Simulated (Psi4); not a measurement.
**BCl3 (boron trichloride) at MP2/cc-pVTZ (density fitting, density fitting for correlation, sweep point 2)**

What is the vertical singlet–triplet gap of BCl3 (boron trichloride) at MP2/cc-pVTZ (density fitting, density fitting for correlation, sweep point 2)? The job is set up through a Python script.

The calculation is run with Psi4 1.11.

**Experimental background.**

Boron trichloride is a planar, trigonal molecule (D₃h) in which three equal B–Cl σ bonds are supplemented by π donation from chlorine into the otherwise empty boron p orbital.

The bond length from gas electron diffraction is 1.742 Å [6]. An older compiled value, 1.72 ± 0.01 Å [5], is short against the modern distance of about 1.74 Å, and the diffraction value is to be preferred. Being averaged over vibration, the latter exceeds the equilibrium distance by some thousandths of an ångström, which matters at the precision quoted.

The π system and the chlorine lone pairs appear in compiled ultraviolet photoelectron data for the gas. The first ionisation, from the in-plane lone-pair orbital 1a₂′, has an adiabatic energy of 11.64 ± 0.02 eV and a vertical energy of 11.73 ± 0.01 eV [4]. For the band assigned to 1e″, the out-of-plane lone pairs, the corresponding energies are 12.19 ± 0.04 and 12.39 ± 0.02 eV [4]; this assignment is disputed, and another study gives the band to the in-plane orbital 3e′. The π-bonding orbital 1a₂″ follows at 14.22 ± 0.02 eV adiabatic and 14.42 ± 0.01 eV vertical [4]. The vertical energies are the ones to set beside a calculation that keeps the cation at the neutral geometry; the adiabatic ones call for a relaxed cation.

The strength of the bonds is reflected in the enthalpy of formation of the gas from the elements, compiled as −96.5 kcal/mol at 298 K [1, 2]. The value of −403.76 kJ/mol in another reference work [3] is the same figure in other units, so the three entries are best counted as one.

Sources

[1] a printed reference work, on thermochemical data for barium, beryllium, bismuth, boron compounds
[2] a printed reference work, on standard thermodynamic properties of inorganic and organic compounds
[3] a printed reference work, on standard thermodynamic data of inorganic and organic substances
[4] a printed reference work, on ultraviolet photoelectron ionization energies of small molecules
[5] a printed reference work, on bond lengths and angles of inorganic molecules
[6] a printed reference work, on gas-phase structures of small inorganic molecules

This is context; the session makes no direct comparison.

**1. Starting point**

BCl3: 4 atoms, total charge 0, spin state singlet. SMILES: `ClB(Cl)Cl`. The coordinates come from a PBE0-D4/def2-TZVP relaxation.

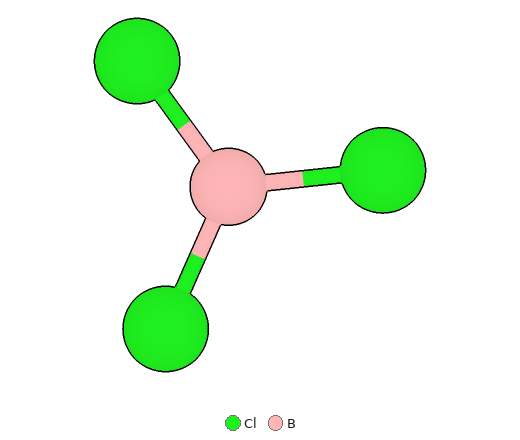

Viewed from a chosen angle; chlorine green, boron pink.

**2. A single-point energy at MP2/cc-pVTZ (density fitting, density fitting for correlation, sweep point 2)**

Contents of run.py:

```python
import psi4

psi4.set_memory('1600 MB')
psi4.set_num_threads(1)
psi4.set_output_file('bcl3.out', False)

mol = psi4.geometry("""
0 1
Cl    -0.257920     0.516440     1.638340
B      0.000000     0.000000    -0.000010
Cl     0.942010    -1.423060    -0.324000
Cl    -0.684100     0.906610    -1.314320
units angstrom
symmetry c1
""")

psi4.set_options(dict(basis='cc-pVTZ', puream=True, scf_type='df', num_frozen_docc=16))

result = psi4.energy("mp2", molecule=mol)
print(f'mp2 energy: {result:.10f} Eh')
for k, v in sorted(psi4.core.scalar_variables().items()):
    print(f'{k:45s} {v:18.10f}')
```

Command:

```console
$ python run.py
```

bcl3.out:

```text
[...]
  Running in c1 symmetry.
[...]
  Nuclear repulsion =  230.173161754506793
[...]
  Multiplicity = 1
[...]
  Nalpha       = 28
  Nbeta        = 28
[...]
    Number of basis functions: 132
[...]
   @DF-RHF iter   1: -1403.34207040916272   -1.37784e-01   1.86266e-03 DIIS/ADIIS
[...]
   @DF-RHF iter  10: -1403.37514426359348   -6.36646e-12   1.37079e-09 DIIS
[...]
    Orbital Energies [Eh]
    ---------------------
    Doubly Occupied:
       1A   -104.859514     2A   -104.859511     3A   -104.859510
       4A    -10.586726     5A    -10.586723     6A    -10.586710
       7A     -8.053309     8A     -8.053306     9A     -8.053304
      10A     -8.052042    11A     -8.052038    12A     -8.052037
      13A     -8.051751    14A     -8.051748    15A     -8.051746
      16A     -7.771957    17A     -1.181895    18A     -1.120095
      19A     -1.120090    20A     -0.705856    21A     -0.612053
      22A     -0.612050    23A     -0.556736    24A     -0.492949
      25A     -0.492947    26A     -0.483579    27A     -0.483576
      28A     -0.457548
[...]
  @DF-RHF Final Energy: -1403.37514426359348
   => Energetics <=
    Nuclear Repulsion Energy =            230.1731617545067934
    One-Electron Energy =               -2397.2940018182480344
    Two-Electron Energy =                 763.7456958001475869
    Total Energy =                      -1403.3751442635934836
[...]
 Multipole Moments:
 ------------------------------------------------------------------------------------
     Multipole            Electronic (a.u.)      Nuclear  (a.u.)        Total (a.u.)
 ------------------------------------------------------------------------------------
 L = 1.  Multiply by 2.5417464519 to convert [e a0] to [Debye]
 Dipole X            :         -0.0000183           -0.0000020           -0.0000203
 Dipole Y            :          0.0000349           -0.0000020            0.0000329
 Dipole Z            :         -0.0000574            0.0000100           -0.0000473
 Magnitude           :                                                    0.0000611
[...]
```

The script printed:

```text
mp2 energy: -1404.0335217557 Eh
CURRENT CORRELATION ENERGY                         -0.6583774921
CURRENT ENERGY                                  -1404.0335217557
CURRENT REFERENCE ENERGY                        -1403.3751442636
CUSTOM SCS-MP2 CORRELATION ENERGY                  -0.6423861339
CUSTOM SCS-MP2 TOTAL ENERGY                     -1404.0175303975
DD SOLVATION ENERGY                                 0.0000000000
HF KINETIC ENERGY                                1403.4249136593
HF POTENTIAL ENERGY                             -2806.8000579229
HF TOTAL ENERGY                                 -1403.3751442636
HF VIRIAL RATIO                                     1.9999645372
MP2 CORRELATION ENERGY                             -0.6583774921
MP2 DOUBLES ENERGY                                 -0.6583774921
MP2 OPPOSITE-SPIN CORRELATION ENERGY               -0.4879926576
MP2 SAME-SPIN CORRELATION ENERGY                   -0.1703848345
MP2 SINGLES ENERGY                                 -0.0000000000
MP2 TOTAL ENERGY                                -1404.0335217557
NUCLEAR REPULSION ENERGY                          230.1731617545
ONE-ELECTRON ENERGY                             -2397.2940018182
PCM POLARIZATION ENERGY                             0.0000000000
PE ENERGY                                           0.0000000000
SCF ITERATION ENERGY                            -1403.3751442636
SCF ITERATIONS                                     10.0000000000
SCF TOTAL ENERGY                                -1403.3751442636
SCS-MP2 CORRELATION ENERGY                         -0.6423861339
SCS-MP2 TOTAL ENERGY                            -1404.0175303975
TWO-ELECTRON ENERGY                               763.7456958001
```

Run time: 4.5 s. Hardware: 1 thread of AMD EPYC 7R43 (Zen 3), shared host; peak memory 0.33 GiB.

**3. The triplet at the same level**

Contents of bcl3.py:

```python
import psi4

psi4.set_memory('1600 MB')
psi4.set_num_threads(1)
psi4.set_output_file('psi4.out', False)

mol = psi4.geometry("""
0 3
Cl    -0.257920     0.516440     1.638340
B      0.000000     0.000000    -0.000010
Cl     0.942010    -1.423060    -0.324000
Cl    -0.684100     0.906610    -1.314320
symmetry c1
""")

psi4.set_options({
    'reference': 'uhf',
    'puream': True,
    'scf_type': 'df',
    'num_frozen_docc': 16,
    'maxiter': 100,
})

e_tot, wfn = psi4.energy('mp2/cc-pVTZ', return_wfn=True)
print(f'mp2/cc-pVTZ energy: {e_tot:.10f} Eh')
for k, v in sorted(psi4.core.scalar_variables().items()):
    print(f'{k:45s} {v:18.10f}')
```

Command:

```console
$ python bcl3.py
```

psi4.out:

```text
[...]
  Running in c1 symmetry.
[...]
  Nuclear repulsion =  230.173161754506793
[...]
  Multiplicity = 3
[...]
  Nalpha       = 29
  Nbeta        = 27
[...]
    Number of basis functions: 132
[...]
   @DF-UHF iter   1: -1403.10214278701596    1.02144e-01   1.31819e-03 ADIIS/DIIS
[...]
   @DF-UHF iter  14: -1403.13086235539390    4.66116e-11   8.67781e-09 DIIS
[...]
   @S^2 Observed:                2.044174353E+00
[...]
    Orbital Energies [Eh]
    ---------------------
    Alpha Occupied:
       1A   -104.889203     2A   -104.889202     3A   -104.889190
       4A    -10.613543     5A    -10.613537     6A    -10.613524
       7A     -8.087765     8A     -8.087763     9A     -8.087751
      10A     -8.078222    11A     -8.078220    12A     -8.078209
      13A     -8.076706    14A     -8.076705    15A     -8.076693
      16A     -7.664477    17A     -1.200387    18A     -1.144849
      19A     -1.144839    20A     -0.726180    21A     -0.620908
      22A     -0.620906    23A     -0.591514    24A     -0.526146
      25A     -0.526144    26A     -0.514398    27A     -0.514391
      28A     -0.508315    29A     -0.232506
    Alpha Virtual:
[...]
  @DF-UHF Final Energy: -1403.13086235539390
   => Energetics <=
    Nuclear Repulsion Energy =            230.1731617545067934
    One-Electron Energy =               -2396.5493026875296891
    Two-Electron Energy =                 763.2452785776285964
    Total Energy =                      -1403.1308623553941288
  UHF NO Occupations:
  HONO-2 :   27  A 1.9938924
  HONO-1 :   28  A 1.0000000
[...]
 Multipole Moments:
 ------------------------------------------------------------------------------------
     Multipole            Electronic (a.u.)      Nuclear  (a.u.)        Total (a.u.)
 ------------------------------------------------------------------------------------
 L = 1.  Multiply by 2.5417464519 to convert [e a0] to [Debye]
 Dipole X            :          0.0000020           -0.0000020            0.0000000
 Dipole Y            :         -0.0000201           -0.0000020           -0.0000221
 Dipole Z            :         -0.0001230            0.0000100           -0.0001130
 Magnitude           :                                                    0.0001151
[...]
```

On the terminal:

```text
mp2/cc-pVTZ energy: -1403.8015270236 Eh
CURRENT CORRELATION ENERGY                         -0.6706646682
CURRENT ENERGY                                  -1403.8015270236
CURRENT REFERENCE ENERGY                        -1403.1308623554
CUSTOM SCS-MP2 CORRELATION ENERGY                  -0.6497780018
CUSTOM SCS-MP2 TOTAL ENERGY                     -1403.7806403572
DD SOLVATION ENERGY                                 0.0000000000
HF KINETIC ENERGY                                1403.3518460241
HF POTENTIAL ENERGY                             -2806.4827083795
HF TOTAL ENERGY                                 -1403.1308623554
HF VIRIAL RATIO                                     1.9998425315
MP2 CORRELATION ENERGY                             -0.6706646682
MP2 DOUBLES ENERGY                                 -0.6706646682
MP2 OPPOSITE-SPIN CORRELATION ENERGY               -0.4917958989
MP2 SAME-SPIN CORRELATION ENERGY                   -0.1788687693
MP2 SINGLES ENERGY                                 -0.0000000000
MP2 TOTAL ENERGY                                -1403.8015270236
NUCLEAR REPULSION ENERGY                          230.1731617545
ONE-ELECTRON ENERGY                             -2396.5493026875
PCM POLARIZATION ENERGY                             0.0000000000
PE ENERGY                                           0.0000000000
SCF ITERATION ENERGY                            -1403.1308623554
SCF ITERATIONS                                     14.0000000000
SCF TOTAL ENERGY                                -1403.1308623554
SCS-MP2 CORRELATION ENERGY                         -0.6497780018
SCS-MP2 TOTAL ENERGY                            -1403.7806403572
TWO-ELECTRON ENERGY                               763.2452785776
```

Run time: 6 s. Hardware: 1 thread of AMD EPYC 7R43 (Zen 3), shared host; peak memory 0.33 GiB.

**4. Outcome**

At MP2/cc-pVTZ (density fitting, density fitting for correlation, sweep point 2), 16 core orbitals frozen:

| quantity | value |
| --- | --- |
| singlet: total energy | -1404.03352 Eh |
| singlet: HOMO energy (Hartree–Fock orbitals) | -12.45 eV |
| singlet: LUMO energy (Hartree–Fock orbitals) | 2.20 eV |
| singlet: HOMO–LUMO gap (Hartree–Fock orbitals) | 14.65 eV |
| singlet: correlation energy (16 core orbitals frozen) | -658.4 mEh |
| triplet: total energy | -1403.80153 Eh |
| triplet: HOMO energy (Hartree–Fock orbitals) (highest over α and β) | -6.33 eV |
| triplet: LUMO energy (Hartree–Fock orbitals) (lowest over α and β) | -4.85 eV |
| triplet: correlation energy (16 core orbitals frozen) | -670.7 mEh |
| triplet: ⟨S²⟩ of the reference determinant | 2.044 |
| vertical energy of the triplet above the singlet | 6.313 eV |

What this shows: At this shape the triplet lies 6.31 eV (609 kJ/mol) above the singlet.
